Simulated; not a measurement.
# GeH3Cl (chlorogermane): CASSCF(2,2)/def2-SVPD (sfX2C, density fitting with cc-pVTZ-jkfit)

Aim: the energy difference between two shapes of GeH3Cl (chlorogermane) at CASSCF(2,2)/def2-SVPD (sfX2C, density fitting with cc-pVTZ-jkfit), from 2 runs. 

Program for the calculation: unnamed code.

9 further runs of the same task are left out: 2 for a known fault of the program, 2 that didn't finish, 5 set aside as unsound or not needed.

**Experimental background.**

The values here refer to the free GeH₃Cl molecule, a symmetric top of C₃ᵥ symmetry, and all are compiled values from reference works. The Ge–Cl bond length is 2.150 Å, from infrared and microwave spectroscopy of the gas [3]. The total electric dipole moment in the gas phase is 2.13 ± 0.02 D [2].

Vibrational spectroscopy of the gas gives all six fundamentals, three of species a₁ and three doubly degenerate ones of species e. The Ge–H stretches lie at 2121 cm⁻¹ (ν₁, a₁) and 2129.1 cm⁻¹ (ν₄, e) [1]. The GeH₃ deformations follow at 848 cm⁻¹ (ν₂, a₁) and 874.7 cm⁻¹ (ν₅, e), and the GeH₃ rock at 603.9 cm⁻¹ (ν₆, e) [1]. The lowest fundamental, mainly the Ge–Cl stretch, is at 423 cm⁻¹ (ν₃, a₁) [1]. The two Ge–H stretches are thus only about 8 cm⁻¹ apart, with the degenerate one higher, while the two deformations differ by about 27 cm⁻¹ in the same order.

These are observed fundamentals, and anharmonicity places the two Ge–H stretches some tens of cm⁻¹ below the corresponding harmonic frequencies, with much smaller effects expected for the Ge–Cl stretch. The compiled values suit a general check of a calculation better than a fine test.

Sources

[1] a printed reference work, on vibrational frequencies of small polyatomic molecules
[2] a printed reference work, on gas-phase electric dipole moments of inorganic molecules
[3] a printed reference work, on gas-phase molecular structures, bond lengths and angles

The runs below aren't set against these values.

### Step 1. The structure to begin with

The species is GeH3Cl (5 atoms), meant as a singlet with charge 0. As SMILES, `[Cl][GeH3]`. Geometry: relaxed at PBE0-D4/def2-TZVP.

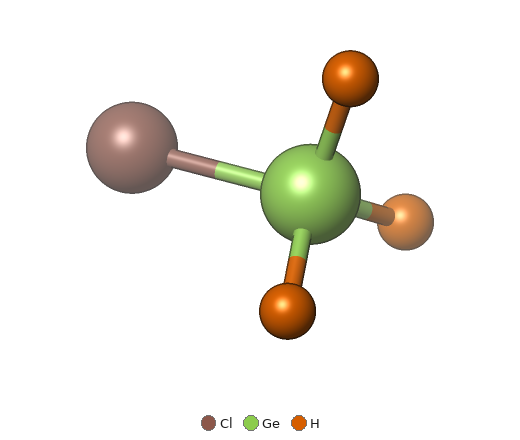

Viewed from a chosen angle; chlorine brown, germanium green, hydrogen orange.

### Step 2. The energy at CASSCF(2,2)/def2-SVPD (sfX2C, density fitting with cc-pVTZ-jkfit)

run.yaml

```yaml
crystal:
  periodic: [false, false, false]
  atoms:
    - {symbol: Cl, position_ang: [-1.875800, -0.025100, 0.641300]}
    - {symbol: Ge, position_ang: [0.161800, -0.013900, -0.060600]}
    - {symbol: H, position_ang: [0.160400, 0.656200, -1.438100]}
    - {symbol: H, position_ang: [0.619000, -1.473700, -0.140600]}
    - {symbol: H, position_ang: [0.984500, 0.782900, 0.956700]}
basis:
  gaussian:
    orbitals: def2-SVPD
    fitting:
      mean_field: cc-pVTZ-jkfit
    symmetry_tolerance_ang: 0.001
hamiltonian:
  pseudopotentials:
    relativity: scalar
correlation:
  active_space:
    window: {electrons: 2, orbitals: 2}
  electrons: outside_noble_gas
```

Launch:

```console
$ dft run run.yaml --threads 1 --pin off --max-ram 2610MiB --events-out events.jsonl --progress --plain --runs-dir runs
```

Log:

```text
Warning: RAYON_NUM_THREADS=1 ignored (pool sized by the plan → 1); use --threads N
Functional definition: HF
  name "HF"
  exchange = exact_x
  correlation = 0
418 factors; integrals over basis functions are off by at most 2.9e-1 eV
mean field evaluation 1: about -69514.1029 eV, gradient 1.5e1 eV
mean field evaluation 2: about -69514.7951 eV, gradient 6.7e0 eV
mean field evaluation 4: about -69514.8972 eV, gradient 4.5e-1 eV
mean field -69514.89753187 eV, -2554.6253654062 hartree, gradient 3.0e-6 eV, S^2 0.000000; 0 other end points of the search recorded, 0 dependent functions left out
reference -69514.89753187 eV, -2554.6253654062 hartree; 26, 26 occupied and 63, 63 virtual orbitals, 418 factors
state -69515.28547880 eV, -2554.6396221930 hartree
Total energy: -69515.28547880 eV, -2554.6396221930 hartree
Relativity: scalar
```

Run time: 13 s. Hardware: 1 thread of Arm Neoverse N1, shared host; peak memory 0.25 GiB.

### Step 3. The distorted shape, same level

run.yaml

```yaml
crystal:
  periodic: [false, false, false]
  atoms:
    - {symbol: Cl, position_ang: [-1.840734, -0.118831, 0.674891]}
    - {symbol: Ge, position_ang: [0.224022, -0.010281, -0.044372]}
    - {symbol: H, position_ang: [0.197639, 0.637840, -1.424648]}
    - {symbol: H, position_ang: [0.556262, -1.385781, -0.130529]}
    - {symbol: H, position_ang: [1.003684, 0.753680, 0.997498]}
basis:
  gaussian:
    orbitals: def2-SVPD
    fitting:
      mean_field: cc-pVTZ-jkfit
    symmetry_tolerance_ang: 0.001
hamiltonian:
  pseudopotentials:
    relativity: scalar
correlation:
  active_space:
    window: {electrons: 2, orbitals: 2}
  electrons: outside_noble_gas
```

Launch:

```console
$ dft run run.yaml --threads 1 --pin off --max-ram 2610MiB --events-out events.jsonl --progress --plain --runs-dir runs
```

Log:

```text
Warning: RAYON_NUM_THREADS=1 ignored (pool sized by the plan → 1); use --threads N
[... 4 set-up lines as earlier in the session ...]
418 factors; integrals over basis functions are off by at most 3.0e-1 eV
mean field evaluation 1: about -69513.9276 eV, gradient 1.5e1 eV
mean field evaluation 2: about -69514.6620 eV, gradient 6.8e0 eV
mean field evaluation 4: about -69514.7700 eV, gradient 4.6e-1 eV
mean field -69514.76998061 eV, -2554.6206779841 hartree, gradient 1.1e-6 eV, S^2 0.000000; 0 other end points of the search recorded, 0 dependent functions left out
reference -69514.76998061 eV, -2554.6206779841 hartree; 26, 26 occupied and 63, 63 virtual orbitals, 418 factors
state -69515.15556267 eV, -2554.6348478632 hartree
Total energy: -69515.15556267 eV, -2554.6348478632 hartree
Relativity: scalar
```

Run time: 7.2 s. Hardware: 1 thread of Arm Neoverse N1, shared host; peak memory 0.25 GiB.

### Step 4. What came out

Level: CASSCF(2,2)/def2-SVPD (sfX2C, density fitting with cc-pVTZ-jkfit).

| quantity | value |
| --- | --- |
| first shape: total energy | -2554.63962 Eh |
| distorted shape: total energy | -2554.63485 Eh |
| energy change with the atoms displaced | 0.130 eV |

With the atoms displaced the energy rises by 0.13 eV (12.5 kJ/mol). The first shape isn't relaxed at this level, so the change isn't measured from a minimum. The basis (first shape) was contracted for non-relativistic atoms, which limits what the relativistic Hamiltonian can do in the core. The basis (distorted shape) was contracted for non-relativistic atoms, which limits what the relativistic Hamiltonian can do in the core.
